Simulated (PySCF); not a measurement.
# RbF (SMILES [F][Rb]): PBE/def2-TZVP (core potential)

Aim: the vertical ionisation energy of RbF at PBE/def2-TZVP (core potential), from 2 runs. Input form: a Python script.

The calculation is run with PySCF 2.14.0.

5 further runs of the same task are left out: 5 set aside as unsound or not needed.

**What is known from experiment.**

Rubidium fluoride, RbF, as a free gas-phase molecule

The free RbF molecule is a strongly ionic diatomic, close to Rb⁺F⁻, with a compiled equilibrium bond length Re of 227.0 pm [1]. As an equilibrium distance, this compares directly with the minimum of a calculated potential curve.

The charge separation shows in the electric dipole moment, given in reference works as 28.53 × 10⁻³⁰ C m [1] and 8.55 D [2], which are the same within rounding.

The stretching frequency is 373.3 cm⁻¹ [1]. The source calls it the fundamental, but it is probably the harmonic constant ωe, which compares directly with the harmonic frequency of a static calculation. The true fundamental would then lie roughly 4 cm⁻¹ lower, because of anharmonicity.

For breaking the bond, the compiled energies differ. One is 485 kJ/mol, given as De for dissociation to neutral atoms [1]; the others are 119.5 kcal/mol [4] and 120 kcal/mol [3], some 15 to 17 kJ/mol higher. The zero-point energy of the molecule, about 2 kJ/mol, cannot explain that gap, since it would make De the higher value, not the lower.

The enthalpy of formation of the gas from the elements is −77.7 kcal/mol at 298.15 K, an old compiled value [5]. Combined with the well-known formation enthalpies of the gaseous atoms, it implies a bond energy closer to the lower of the dissociation energies above.

Sources

[1] a printed reference work, on ionic bonding in gas-phase alkali halide molecules
[2] a printed reference work, on bond lengths and dipole moments of small molecules
[3] a printed reference work, on flame atomization and dissociation of metal compounds
[4] a printed reference work, on bond lengths and energies of heteronuclear diatomics
[5] a printed reference work, on thermodynamic tables of gaseous halides and elements

The runs below aren't set against these values.

### Step 1. Starting point

RbF has 2 atoms, charge 0, and is taken as a singlet. As SMILES, `[F][Rb]`. Geometry: a GFN2-xTB relaxation, a rough one for these elements and not checked as a minimum.

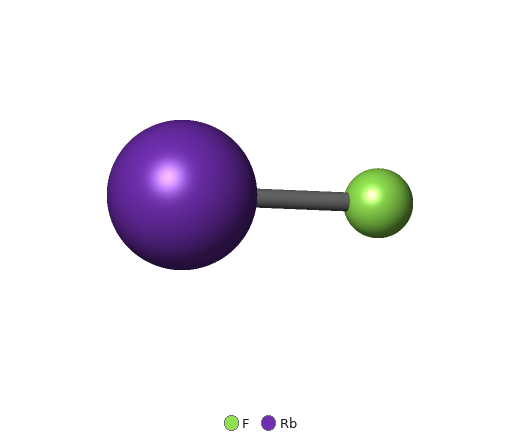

The structure, seen from a chosen angle (fluorine green, rubidium purple).

### Step 2. The energy at PBE/def2-TZVP (core potential)

File start.xyz:

```xyz
2

F      0.000000     0.000000     0.000000
Rb     0.000000     0.000000     2.197590
```

File job.py:

```python
from pyscf import gto, dft

mol = gto.Mole()
mol.atom = 'start.xyz'
mol.verbose = 3
mol.ecp = {'Rb': 'def2-svp'}
mol.charge = 0
mol.max_memory = 1860
mol.basis = 'def2-tzvp'
mol.build()

calc0 = dft.RKS(mol)
calc0.xc = 'pbe'
calc0.grids.level = 5
calc0.conv_tol = 1e-10
calc0.kernel()
if not calc0.converged:
    calc0 = calc0.newton().run(calc0.mo_coeff, calc0.mo_occ)

e_final = calc0.e_tot
print('Final energy', e_final)
```

Run with:

```console
$ OMP_NUM_THREADS=1 python job.py
```

What it wrote:

```text
converged SCF energy = -123.927517724433
Final energy -123.92751772443344
```

Run time: 3.9 s. Hardware: 1 thread of Arm Neoverse V1, shared host; peak memory 0.3 GiB.

### Step 3. The doublet cation

File run.py:

```python
from pyscf import gto, dft

molecule = gto.M(
    atom='''
F      0.000000     0.000000     0.000000
Rb     0.000000     0.000000     2.197590
''',
    basis='def2-tzvp',
    verbose=3,
    charge=1,
    spin=1,
    max_memory=1860,
    ecp={'Rb': 'def2-svp'},
)

calc0 = dft.UKS(molecule)
calc0.xc = 'pbe'
calc0.grids.level = 5
calc0.conv_tol = 1e-10
calc0.kernel()
if not calc0.converged:
    calc0 = calc0.newton().run(calc0.mo_coeff, calc0.mo_occ)

e_final = calc0.e_tot
print('Final energy', e_final)
```

Run with:

```console
$ OMP_NUM_THREADS=1 python run.py
```

What it wrote:

```text
WARN: HOMO -0.567283175744117 >= LUMO -0.567283175744119

converged SCF energy = -123.574197388376  <S^2> = 0.75138681  2S+1 = 2.0013863
Final energy -123.57419738837598
```

Wall time 6 s (1 thread of Arm Neoverse V1, shared host); peak memory 0.31 GiB.

### Step 4. Outcome

Level: PBE/def2-TZVP (core potential).

| quantity | value |
| --- | --- |
| singlet RbF: total energy | -123.92752 Eh |
| singlet RbF: dipole moment | 7.79 D |
| singlet RbF: HOMO energy | -4.49 eV |
| singlet RbF: LUMO energy | -1.51 eV |
| singlet RbF: HOMO–LUMO gap | 2.99 eV |
| doublet cation: total energy | -123.57420 Eh |
| doublet cation: HOMO energy (highest over α and β) | -16.17 eV |
| doublet cation: LUMO energy (lowest over α and β) | -14.96 eV |
| doublet cation: ⟨S²⟩ | 0.751 |
| vertical ionisation energy (to the doublet cation) | 9.614 eV |

In words: Removing an electron at fixed nuclei costs 9.61 eV (928 kJ/mol). The negative HOMO energy of the first species, 4.49 eV, lies 5.12 eV below that difference.
